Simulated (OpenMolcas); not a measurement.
**H2Se (SeH2): FNO-MP2/pcseg-1 (RICD fitting, virtual fraction 0.4)**

Aim: the energy change on altering one bond length of H2Se (SeH2) at FNO-MP2/pcseg-1 (RICD fitting, virtual fraction 0.4), from 2 runs. 

The results are computed with OpenMolcas 26.06.

12 further runs of the same task are left out: 12 set aside as unsound or not needed.

**What is known from experiment.**

All values here are for gaseous H₂Se and are taken from reference works.

Infrared spectroscopy gives the three fundamentals of the ground state, X ¹A₁: the symmetric stretch ν₁ at 2344.5 cm⁻¹, the bend ν₂ at 1034.2 cm⁻¹ and the antisymmetric stretch ν₃ at 2357.8 cm⁻¹ [1]. The two stretches are thus only 13.3 cm⁻¹ apart. These are observed transitions, not harmonic wavenumbers. Anharmonicity places the stretches roughly 90 cm⁻¹, and the bend roughly 20 cm⁻¹, below the harmonic values that a static calculation yields.

Infrared and microwave spectroscopy together give the ground-state rotational constants A₀ = 8.1703 cm⁻¹, B₀ = 7.7272 cm⁻¹ and C₀ = 3.9013 cm⁻¹ [1]. They are averaged over the zero-point vibration, which makes C₀ slightly smaller than the constant of the equilibrium geometry. The same techniques give a ground-state H–Se–H angle of 91° [1].

Other compiled structural data agree closely with this angle, at 91.0° [3] and 90.6° [5]. The Se–H bond length is listed as 1.46 Å [3] and as 1.47 Å [4]; the longer figure is an old one, and the usual length is 1.46 Å. The compiled angles and lengths describe the geometry well enough for a general check, but they are not a fine test of a calculated structure.

Ultraviolet absorption shows a diffuse A–X band with its maximum at 1970 Å [1], or about 6.3 eV. This is the position of greatest absorption, not the origin of the electronic transition. Rydberg series in the ultraviolet converge to a first ionisation potential of 9.881 eV [1]. Another compiled value for the first ionisation energy is 9.892 ± 0.005 eV [2], higher by 0.011 eV, or about twice the quoted uncertainty.

For the electric dipole moment, a compiled value of 0.4 D [3] is old and coarse. It is well below the usual value of about 0.63 D and is a poor reference for a calculated moment.

Sources

[1] a printed reference work, on molecular constants of electronic states of triatomic hydrides
[2] a printed reference work, on ionisation energies of gas-phase atoms and small molecules
[3] a printed reference work, on dipole moments and bond data of small molecules
[4] a printed reference work, on XH stretching frequencies of simple hydrides
[5] a printed reference work, on bond lengths and angles of gas-phase molecules

This is context; the session makes no direct comparison.

### 1 Starting point

H2Se: 3 atoms, total charge 0, spin state singlet. SMILES: `[H][Se][H]`. The shape comes from GFN2-xTB, which is rough for such elements, and wasn't checked as a minimum.

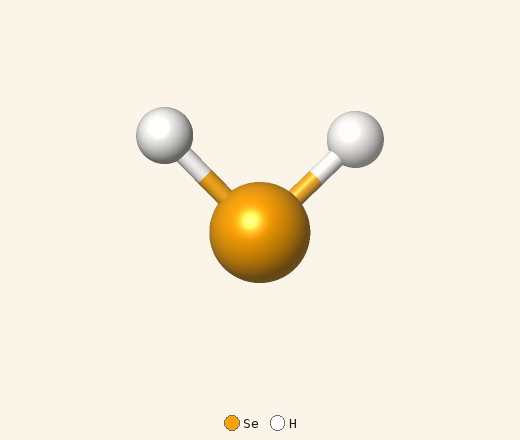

The structure, seen from a chosen angle (selenium orange, hydrogen white).

### 2 The energy at FNO-MP2/pcseg-1 (RICD fitting, virtual fraction 0.4)

run.input reads:

```
&GATEWAY
  BasLib
  $CurrDir
  Coord
  3
  angstrom
  Se       0.005610      -0.007800      -0.669670
  H        1.025160      -0.016960       0.342160
  H       -1.030770       0.024760       0.327510
  Basis
  pcseg-1
  Group
  NoSym
  RICD

&SEWARD

&SCF
  PrOrbitals
  1 1

&MBPT2
  FNOMP2
  0.4
  DoMP2
  Frozen
  9
```

The basis set pcseg-1 is read from a file made from the Basis Set Exchange's data (not shown).

Started as:

```console
$ export MOLCAS_MEM=1860
$ pymolcas run.input > run.log
```

The program printed:

```text
--- Start Module: gateway ---
[...]
--- Stop Module: gateway /rc=_RC_ALL_IS_WELL_ ---
[...]
      Basis functions           37
[...]
--- Start Module: scf ---
[...]
       Convergence after   9 Iterations
[...]
::    Total SCF energy                              -2400.6884924090
[...]
      Total spin, S                                     0.0000000000
[...]
      Total electronic charge=   36.000000
      Total            charge=   -0.000000
[...]
      Dipole Moment (debye):
      Origin of the operator (angstrom)=    0.0054   -0.0075   -0.6450
                   X= -6.8795E-03               Y=  1.2042E-02               Z=  1.0371E+00           Total=  1.0371E+00
      Quadrupole Moment (debye*angstrom):
[...]
--- Stop Module: scf /rc=_RC_ALL_IS_WELL_ ---
--- Start Module: mbpt2 ---
[...]
WARNING!
Default frozen orbitals as non valence orbitals is overwritten by user input.
Default values:  14
[...]
       Reference weight ( Cref**2 )         =        0.95879
::    Total MBPT2 energy                            -2400.7853618169
[...]
--- Stop Module: mbpt2 /rc=_RC_ALL_IS_WELL_ ---
[...]
```

Run time: 2 s. Hardware: 1 thread of Arm Neoverse V1, shared host; peak memory 0.19 GiB.

### 3 The distorted shape, same level

run.inp reads:

```
&GATEWAY
 BasLib=$CurrDir
 Coord
 3
 angstrom
 Se      -0.504191      -0.003220      -1.175611
 H        1.025160      -0.016960       0.342160
 H       -1.540571       0.029340      -0.178431
 Basis=pcseg-1
 Group=NoSym
 RICD

&SEWARD

&SCF
 PrOrbitals=1 1

&MBPT2
 FNOMP2=0.4
 DoMP2
 Frozen=9
```

The basis set pcseg-1 is read from a file made from the Basis Set Exchange's data (not shown).

Started as:

```console
$ export MOLCAS_MEM=1860
$ pymolcas run.inp > run.log
```

The program printed:

```text
--- Start Module: gateway ---
[...]
--- Stop Module: gateway /rc=_RC_ALL_IS_WELL_ ---
[...]
      Basis functions           37
[...]
--- Start Module: scf ---
[...]
       Convergence after  10 Iterations
[...]
::    Total SCF energy                              -2400.6022036718
[...]
      Total spin, S                                     0.0000000000
[...]
      Total electronic charge=   36.000000
      Total            charge=   -0.000000
[...]
      Dipole Moment (debye):
      Origin of the operator (angstrom)=   -0.4981   -0.0030   -1.1447
                   X= -4.9678E-01               Y=  1.7841E-02               Z=  6.7259E-01           Total=  8.3635E-01
      Quadrupole Moment (debye*angstrom):
[...]
--- Stop Module: scf /rc=_RC_ALL_IS_WELL_ ---
--- Start Module: mbpt2 ---
[...]
WARNING!
Default frozen orbitals as non valence orbitals is overwritten by user input.
Default values:  14
[...]
       Reference weight ( Cref**2 )         =        0.94467
::    Total MBPT2 energy                            -2400.7097322705
[...]
--- Stop Module: mbpt2 /rc=_RC_ALL_IS_WELL_ ---
[...]
```

It took 2 s on 1 thread of Arm Neoverse V1, shared host; peak memory 0.19 GiB.

### 4 Results

At FNO-MP2/pcseg-1 (RICD fitting, virtual fraction 0.4), 9 core orbitals frozen:

| quantity | value |
| --- | --- |
| first shape: total energy | -2400.78536 Eh |
| first shape: dipole moment (mean-field density) | 1.04 D |
| first shape: HOMO energy (Hartree–Fock orbitals) | -9.76 eV |
| first shape: LUMO energy (Hartree–Fock orbitals) | 3.83 eV |
| first shape: HOMO–LUMO gap (Hartree–Fock orbitals) | 13.59 eV |
| first shape: correlation energy (9 core orbitals frozen) | -96.9 mEh |
| distorted shape: total energy | -2400.70973 Eh |
| distorted shape: dipole moment (mean-field density) | 0.84 D |
| distorted shape: HOMO energy (Hartree–Fock orbitals) | -9.93 eV |
| distorted shape: LUMO energy (Hartree–Fock orbitals) | 0.12 eV |
| distorted shape: HOMO–LUMO gap (Hartree–Fock orbitals) | 10.05 eV |
| distorted shape: correlation energy (9 core orbitals frozen) | -107.5 mEh |
| energy change with the Se1–H2 bond stretched from 1.436 to 2.155 Å | 2.058 eV |

In words: With the Se1–H2 bond stretched from 1.436 to 2.155 Å the energy rises by 2.06 eV (199 kJ/mol). The first shape isn't relaxed at this level, so the change isn't measured from a minimum. A restricted reference can't describe the breaking bond well at this length. Mulliken charges (first shape) of the mean-field density run from -0.26 on Se1 to +0.13 on H3. Mulliken charges (distorted shape) of the mean-field density run from -0.21 on Se1 to +0.15 on H3; they depend strongly on the basis.
